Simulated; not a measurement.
# triplet OF2: levels of theory compared

We compute a comparison of 6 runs (UHF/STO-3G, UB3LYP/STO-3G, UBHLYP/STO-3G, UHSE06/STO-3G, UPBE0/STO-3G, UCCSD/STO-3G) of triplet OF2. 

The calculation is run with an electronic-structure code.

43 further runs of the same task are left out: 6 that didn't finish, 37 set aside as unsound or not needed.

**What is known from experiment.**

Oxygen difluoride, F₂O: measured properties of the free molecule

Oxygen difluoride is a bent molecule of C₂ᵥ symmetry, in which two equal single bonds join the fluorine atoms to a central oxygen that keeps two lone pairs. All values here are for the gas and come from reference works.

Microwave spectroscopy gives an equilibrium O–F distance of 1.4053 Å and an equilibrium F–O–F angle of 103.07° [6]. Another compilation lists 1.42 Å [5], an older value that is too long by about 0.015 Å. The angle hardly changes between compilations: 103.1° for the effective r₀ structure [4] and 103.2° [5].

Because the two fluorine atoms lie close to the axis of least inertia, the molecule is a near-prolate asymmetric top. Its rotational constants in the ground vibrational level are A₀ = 1.961 cm⁻¹, B₀ = 0.363 cm⁻¹ and C₀ = 0.306 cm⁻¹ [4].

Although the bonds are polar, the total dipole moment is small, listed as 0.297 D [7] and 0.30 D [8]. A further entry of 0.2 D [5] is old and coarse, and is too low.

The bonds are weak, and the molecule lies slightly above its elements in enthalpy. The formation enthalpy of the ideal gas at 0 K is 6.40 ± 0.38 kcal/mol [3]. The standard enthalpy of formation is given as 24.7 kJ/mol [1], or about 5.9 kcal/mol; an older compiled value at 298.15 K is 5.5 kcal/mol [2], which is somewhat low. The step from 6.40 to 5.9 kcal/mol is about what the heat contents of the molecule and its elements require between 0 K and room temperature. Zero-point energy matters here: it raises the 0 K formation enthalpy by roughly 0.7 kcal/mol over the static reaction energy, which is more than the quoted uncertainty.

Sources

[1] a printed reference work, on thermochemical data of elements and inorganic compounds
[2] a printed reference work, on heats and free energies of formation, inorganic compounds
[3] a printed reference work, on enthalpies of formation of small gas molecules
[4] a printed reference work, on rotational constants and geometry of small molecules
[5] a printed reference work, on dipole moments and bond data of small molecules
[6] a printed reference work, on gas-phase molecular structures of inorganic molecules
[7] a printed reference work, on dielectric and surface properties of inorganic substances
[8] a printed reference work, on bond lengths and dipole moments of small molecules

This is context; the session makes no direct comparison.

## (1) The system as given

The species is OF2 (3 atoms), meant as a triplet with charge 0. SMILES of the parent species: `FOF`. The shape is that of a PBE0-D4/def2-TZVP optimisation. That shape belongs to the parent species and isn't relaxed for this state.

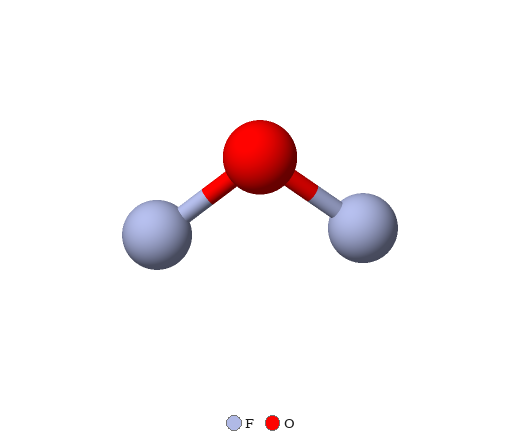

Viewed from a chosen angle; fluorine light blue, oxygen red.

## (2) A single-point energy at UHF/STO-3G (run 1)

File in.yaml:

```yaml
basis:
  gaussian:
    orbitals: STO-3G
crystal:
  periodic: [false, false, false]
  atoms:
    - {symbol: F, position_ang: [0.953290, -0.339960, 0.488270]}
    - {symbol: O, position_ang: [0.000520, 0.563910, 0.062040]}
    - {symbol: F, position_ang: [-0.953810, -0.223960, -0.550310]}
magnetization:
  spin_polarized: true
  initial_magnetization: 2
hamiltonian:
  xc: hf
accuracy: high
```

Run with:

```console
$ dft run in.yaml --threads 1 --pin off --max-ram 3480MiB --events-out events.jsonl --progress --plain --runs-dir runs
```

Standard output:

```text
Warning: RAYON_NUM_THREADS=1 ignored (pool sized by the plan → 1); use --threads N
Functional definition: HF
  name "HF"
  exchange = exact_x
  correlation = 0
250 factors; integrals over basis functions are off by at most 4.6e-8 eV
mean field evaluation 1: about -7333.7683 eV, gradient 1.4e1 eV
mean field evaluation 2: about -7334.1379 eV, gradient 1.4e1 eV
mean field evaluation 4: about -7335.8587 eV, gradient 3.1e0 eV
mean field evaluation 8: about -7336.3324 eV, gradient 5.0e-2 eV
mean field evaluation 16: about -7336.3253 eV, gradient 3.1e-3 eV
mean field evaluation 32: about -7336.5864 eV, gradient 3.3e-8 eV
mean field evaluation 64: about -7335.5698 eV, gradient 5.6e0 eV
mean field evaluation 96: about -7334.5166 eV, gradient 6.5e0 eV
mean field evaluation 128: about -7335.3783 eV, gradient 6.9e-1 eV
mean field evaluation 160: about -7315.1683 eV, gradient 1.3e1 eV
mean field evaluation 192: about -7333.6476 eV, gradient 7.3e0 eV
mean field evaluation 224: about -7336.3253 eV, gradient 2.4e-3 eV
mean field -7336.58666029 eV, -269.6145868485 hartree, gradient 2.6e-8 eV, S^2 2.096711; 5 other end points of the search recorded, 0 dependent functions left out
reference -7336.58666029 eV, -269.6145868485 hartree; 14, 12 occupied and 1, 3 virtual orbitals, 250 factors
Total energy: -7336.58666029 eV, -269.6145868485 hartree
```

Wall time 0.23 s (1 thread of Intel Xeon 6975P-C (Granite Rapids), shared host).

## (3) A single-point energy at UB3LYP/STO-3G (run 2)

File molecule.yaml:

```yaml
crystal:
  periodic: [false, false, false]
  atoms:
    - {symbol: F, position_ang: [0.953290, -0.339960, 0.488270]}
    - {symbol: O, position_ang: [0.000520, 0.563910, 0.062040]}
    - {symbol: F, position_ang: [-0.953810, -0.223960, -0.550310]}
basis:
  gaussian:
    orbitals: STO-3G
hamiltonian:
  xc: {name: B3LYP}
accuracy: high
magnetization:
  spin_polarized: true
  initial_magnetization: 2
```

Run with:

```console
$ dft run molecule.yaml --threads 1 --pin off --max-ram 3480MiB --events-out events.jsonl --progress --plain --runs-dir runs
```

Standard output:

```text
Warning: RAYON_NUM_THREADS=1 ignored (pool sized by the plan → 1); use --threads N
Functional definition: B3LYP
  name "B3LYP"
  parameter a0 = 0.2
  parameter ax = 0.72
  parameter ac = 0.81
  exchange = (1 - a0 - ax)*slater_x + ax*b88_x + a0*exact_x
  correlation = (1 - ac)*vwn_rpa_c + ac*lyp_c
250 factors; integrals over basis functions are off by at most 4.6e-8 eV
mean field evaluation 1: about -7364.2958 eV, gradient 8.5e0 eV
mean field evaluation 2: about -7363.2089 eV, gradient 1.6e1 eV
mean field evaluation 4: about -7364.7845 eV, gradient 1.9e-1 eV
mean field evaluation 8: about -7364.8551 eV, gradient 1.2e-3 eV
mean field evaluation 16: about -7364.8551 eV, gradient 8.3e-6 eV
mean field evaluation 32: about -7364.8551 eV, gradient 1.2e-9 eV
mean field -7364.85505076 eV, -270.6534310375 hartree, gradient 8.4e-8 eV, S^2 2.006266; 2 other end points of the search recorded, 0 dependent functions left out
reference -7364.85506272 eV, -270.6534314769 hartree; 14, 12 occupied and 1, 3 virtual orbitals, 250 factors
Total energy: -7364.85506272 eV, -270.6534314769 hartree
```

Wall time 1.2 s (1 thread of Intel Xeon 6975P-C (Granite Rapids), shared host).

Runs 3 to 5 aren't shown in full; the table further down has their settings and results.

## (4) A single-point energy at UCCSD/STO-3G (run 6)

File job.yaml:

```yaml
crystal:
  periodic: [false, false, false]
  atoms:
    - {symbol: F, position_ang: [0.953290, -0.339960, 0.488270]}
    - {symbol: O, position_ang: [0.000520, 0.563910, 0.062040]}
    - {symbol: F, position_ang: [-0.953810, -0.223960, -0.550310]}
basis:
  gaussian:
    orbitals: STO-3G
magnetization:
  spin_polarized: true
  initial_magnetization: 2
scf:
  omitted_lower_state_checks: [cluster_reference, increment]
accuracy: high
correlation:
  method: ccsd
  frozen_orbitals: {F: 1, O: 1}
```

Run with:

```console
$ dft run job.yaml --threads 1 --pin off --max-ram 3480MiB --events-out events.jsonl --progress --plain --runs-dir runs
```

Standard output:

```text
Warning: RAYON_NUM_THREADS=1 ignored (pool sized by the plan → 1); use --threads N
[... 19 lines left out ...]
3 core orbitals not correlated: weight in the atoms' cores, before any rotation towards them, 1.000 or more for the frozen orbitals, at most 0.000 for the correlated occupied ones
[... 43 lines left out ...]
Total energy: -7339.54088410 eV, -269.7231525713 hartree
Checks for a lower state left out: cluster_reference, increment
```

Wall time 0.55 s (1 thread of Intel Xeon 6975P-C (Granite Rapids), shared host).

## (5) The series

| run | level | frozen core orbitals | energy (Eh) | ⟨S²⟩ | wall time |
| --- | --- | --- | --- | --- | --- |
| 1 | UHF/STO-3G | – | -269.614587 | 2.097 | 0.23 s |
| 2 | UB3LYP/STO-3G | – | -270.653431 | 2.006 | 1.2 s |
| 3 | UBHLYP/STO-3G | – | -270.578376 | 2.005 | 1.5 s |
| 4 | UHSE06/STO-3G | – | -270.442703 | 2.008 | 2.1 s |
| 5 | UPBE0/STO-3G | – | -270.451344 | 2.008 | 2.7 s |
| 6 | UCCSD/STO-3G | 3 | -269.723153 | 2.097 | 0.55 s |

## (6) Summary of results

```
                                          quantity          value
                               run 6: total energy  -269.72315 Eh
run 6: correlation energy (3 core orbitals frozen)     -108.6 mEh
          run 6: ⟨S²⟩ of the reference determinant          2.097
                              run 6: T1 diagnostic          0.068
```

What this shows: Totals of different functionals can't be ranked against each other. In runs 1, 2, 3, 4, 5, 6 the basis is minimal, so the values are rough. All runs together took 8.3 s, the longest 2.7 s.
